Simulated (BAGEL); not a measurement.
# HF/cc-pVDZ-DK (DC, density fitting with cc-pvtz-jkfit) run of SiH2 (SMILES [H][Si][H])

Aim: the energy change on altering one bond length of SiH2 at HF/cc-pVDZ-DK (DC, density fitting with cc-pvtz-jkfit), from 2 runs. 

Program for the calculation: BAGEL 1.2.2.

8 further runs of the same task are left out: 2 that didn't finish, 6 set aside as unsound or not needed.

**Experimental background.**

Silylene is a bent molecule with a singlet ground state, in which silicon keeps a lone pair of largely s character and binds the two hydrogens mainly through its p orbitals, so that the H–Si–H angle lies close to a right angle. Reference works give this angle as 92.5° [1] and, for the effective r₀ structure, 92.1° [4]; the Si–H bond length is given as 0.1516 nm [1].

The compiled rotational constants of the ground vibrational level are A₀ = 8.096 cm⁻¹, B₀ = 7.021 cm⁻¹ and C₀ = 3.700 cm⁻¹ [4]. Zero-point motion lowers them slightly, by roughly 2% or less, from the constants of the static equilibrium geometry.

The lone pair also governs the lowest singlet excitation, Ã ¹B₁ ← X̃¹A₁, which promotes one of its electrons into the empty out-of-plane p orbital. Laser-induced fluorescence in silane or disilane plasmas uses excitation at 580 nm [5]. This wavelength pumps a single vibronic band, and is neither an absorption maximum nor a vertical excitation energy.

For the energy of forming the molecule from the elements, a reference work gives an enthalpy of 273 ± 2 kJ/mol for the singlet at 298 K [3]. Older compiled values are lower: kinetic work is quoted at 243, 248, 254 ± 5 and 256 ± 5 kJ/mol [1], and another compilation gives 245.2 ± 15 kJ/mol at 298 K [2]. Later work supports a value near 273 kJ/mol, which is therefore the one to set beside a calculation. The comparison requires the singlet state, since the triplet lies well above it. As compiled figures, these values suit a general check of structure and energetics better than a fine test of method.

Sources

[1] a printed reference work, on structures and heats of formation of silylenes
[2] a printed reference work, on heats of formation of free radicals
[3] a printed reference work, on enthalpies of formation of free radicals
[4] a printed reference work, on rotational constants and geometry of small molecules
[5] a printed reference work, on laser-induced fluorescence detection of plasma species

The runs below aren't set against these values.

### 1 Starting point

The species is SiH2 (3 atoms), meant as a singlet with charge 0. As SMILES, `[H][Si][H]`. The shape is that of a GFN2-xTB optimisation.

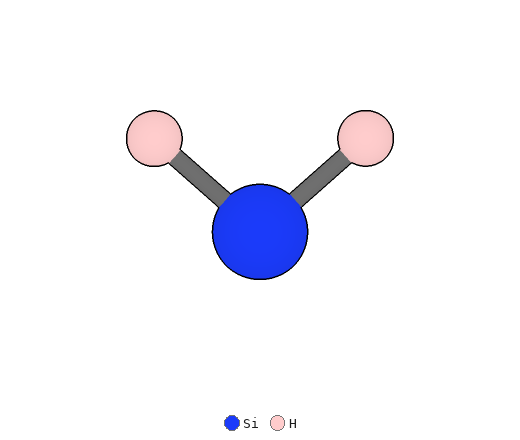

The structure, seen from a chosen angle (silicon blue, hydrogen pink).

### 2 The energy at HF/cc-pVDZ-DK (DC, density fitting with cc-pvtz-jkfit)

File hf.json:

```json
{ "bagel" : [

{
  "title" : "molecule",
  "basis" : "cc-pvdz-dk.json",
  "df_basis" : "cc-pvtz-jkfit",
  "finite_nucleus" : true,
  "geometry" : [
    { "atom" : "Si", "xyz" : [     0.00986437,    -0.01542017,    -1.23909342 ] },
    { "atom" : "H", "xyz" : [     2.09803064,    -0.03781342,     0.63761249 ] },
    { "atom" : "H", "xyz" : [    -2.10789501,     0.05323358,     0.60148093 ] }
  ]
},

{ "title" : "hf" },

{ "title" : "dhf", "gaunt" : false, "breit" : false }

]}
```

The basis set cc-pVDZ-DK is read from a file made from the Basis Set Exchange's data (not shown).

Run with:

```sh
$ BAGEL_NUM_THREADS=1 BAGEL hf.json > hf.out
```

Standard output:

```text
* using 1 threads per process

  ===============================================================
  ===============================================================

  *** Geometry ***

  { "atom" : "Si", "xyz" : [      0.009864,     -0.015420,     -1.239093 ] },
  { "atom" : "H", "xyz" : [      2.098031,     -0.037813,      0.637612 ] },
  { "atom" : "H", "xyz" : [     -2.107895,      0.053234,      0.601481 ] },

  Number of auxiliary basis functions:      181

  Since a DF basis is specified, we compute 2- and 3-index integrals:
    o Being stored without compression. Storage requirement is 0.001 GB

  Number of basis functions:       28
  Number of electrons      :       16

    * METHOD: MOLECULE                             0.02

  *** RHF ***

  === Nuclear Repulsion ===
    10.2121888363

      * DIIS with orbital gradients will be used.

  === RHF iteration (cc-pvdz-dk.json) ===
      0       -289.87978471          0.00904864           0.00
      1       -289.89330050          0.00275209           0.00
      2       -289.89478936          0.00036683           0.00
      3       -289.89482995          0.00007857           0.00
      4       -289.89483180          0.00000927           0.00
      5       -289.89483182          0.00000144           0.00
      6       -289.89483182          0.00000037           0.00
      7       -289.89483182          0.00000004           0.00
      8       -289.89483182          0.00000001           0.00
    * SCF iteration converged.

    * Permanent dipole moment:
           (    0.002137,    -0.002647,    -0.211924) a.u.

    * METHOD: HF                                   0.04

  *** Geometry (Relativistic) ***

  *** Dirac HF ***

  === Nuclear Repulsion ===
    10.2121888363

      * DIIS with orbital gradients will be used.

  === Dirac RHF iteration (cc-pvdz-dk.json, RKB) ===
      0       -290.58552438          0.00043138           0.15
      1       -290.58551611          0.00000780           0.15
      2       -290.58551670          0.00000561           0.16
      3       -290.58551721          0.00000311           0.16
      4       -290.58551743          0.00000135           0.16
      5       -290.58551747          0.00000051           0.16
      6       -290.58551748          0.00000012           0.16
      7       -290.58551748          0.00000003           0.16
      8       -290.58551748          0.00000001           0.16
    * SCF iteration converged.

    * Permanent dipole moment: Dirac Hartree-Fock
           (    0.002076,    -0.002551,    -0.204177) a.u.

    * METHOD: DHF                                  1.64

  ===============================================================
```

It took 1.8 s on 1 thread of Arm Neoverse V1, shared host.

### 3 The distorted shape

File hf.json:

```json
{ "bagel": [

{
  "title": "molecule",
  "basis": "cc-pvdz-dk.json",
  "df_basis": "cc-pvtz-jkfit",
  "angstrom": "false",
  "finite_nucleus": "true",
  "geometry": [
    { "atom": "Si", "xyz": [    -0.19891635,    -0.01318084,    -1.42673189 ] },
    { "atom": "H", "xyz": [     2.09803064,    -0.03781342,     0.63761249 ] },
    { "atom": "H", "xyz": [    -2.31667573,     0.05547291,     0.41384246 ] }
  ]
},

{
  "title": "hf"
},

{
  "title": "dhf",
  "gaunt": "false",
  "breit": "false"
}

]}
```

The basis set cc-pVDZ-DK is read from a file made from the Basis Set Exchange's data (not shown).

Run with:

```sh
$ BAGEL_NUM_THREADS=1 BAGEL hf.json > hf.out
```

Standard output:

```text
* using 1 threads per process

  ===============================================================
  ===============================================================

  *** Geometry ***

  { "atom" : "Si", "xyz" : [     -0.198916,     -0.013181,     -1.426732 ] },
  { "atom" : "H", "xyz" : [      2.098031,     -0.037813,      0.637612 ] },
  { "atom" : "H", "xyz" : [     -2.316676,      0.055473,      0.413842 ] },

  Number of auxiliary basis functions:      181

  Since a DF basis is specified, we compute 2- and 3-index integrals:
    o Being stored without compression. Storage requirement is 0.001 GB

  Number of basis functions:       28
  Number of electrons      :       16

    * METHOD: MOLECULE                             0.02

  *** RHF ***

  === Nuclear Repulsion ===
     9.7474340131

      * DIIS with orbital gradients will be used.

  === RHF iteration (cc-pvdz-dk.json) ===
      0       -289.87744020          0.00844483           0.00
      1       -289.89041232          0.00265376           0.00
      2       -289.89192412          0.00035936           0.00
      3       -289.89196771          0.00008419           0.00
      4       -289.89197017          0.00001153           0.00
      5       -289.89197020          0.00000185           0.00
      6       -289.89197020          0.00000058           0.00
      7       -289.89197020          0.00000009           0.00
      8       -289.89197020          0.00000002           0.00
      9       -289.89197020          0.00000000           0.00
    * SCF iteration converged.

    * Permanent dipole moment:
           (    0.122700,    -0.003999,    -0.108339) a.u.

    * METHOD: HF                                   0.04

  *** Geometry (Relativistic) ***

  *** Dirac HF ***

  === Nuclear Repulsion ===
     9.7474340131

      * DIIS with orbital gradients will be used.

  === Dirac RHF iteration (cc-pvdz-dk.json, RKB) ===
      0       -290.58265676          0.00043139           0.15
      1       -290.58264855          0.00000767           0.16
      2       -290.58264913          0.00000545           0.16
      3       -290.58264960          0.00000294           0.16
      4       -290.58264979          0.00000129           0.16
      5       -290.58264983          0.00000051           0.16
      6       -290.58264983          0.00000013           0.16
      7       -290.58264983          0.00000003           0.16
      8       -290.58264983          0.00000001           0.16
    * SCF iteration converged.

    * Permanent dipole moment: Dirac Hartree-Fock
           (    0.123275,    -0.003906,    -0.099803) a.u.

    * METHOD: DHF                                  1.67

  ===============================================================
```

Wall time 1.9 s (1 thread of Arm Neoverse V1, shared host).

### 4 Results

At HF/cc-pVDZ-DK (DC, density fitting with cc-pvtz-jkfit):

| quantity | value |
| --- | --- |
| first shape: total energy | -290.58552 Eh |
| first shape: dipole moment | 0.52 D |
| distorted shape: total energy | -290.58265 Eh |
| distorted shape: dipole moment | 0.40 D |
| energy change with the Si1–H2 bond stretched from 1.486 to 1.634 Å | 0.078 eV |

In words: With the Si1–H2 bond stretched from 1.486 to 1.634 Å the energy rises by 0.08 eV (7.5 kJ/mol). The first shape isn't relaxed at this level, so the change isn't measured from a minimum.
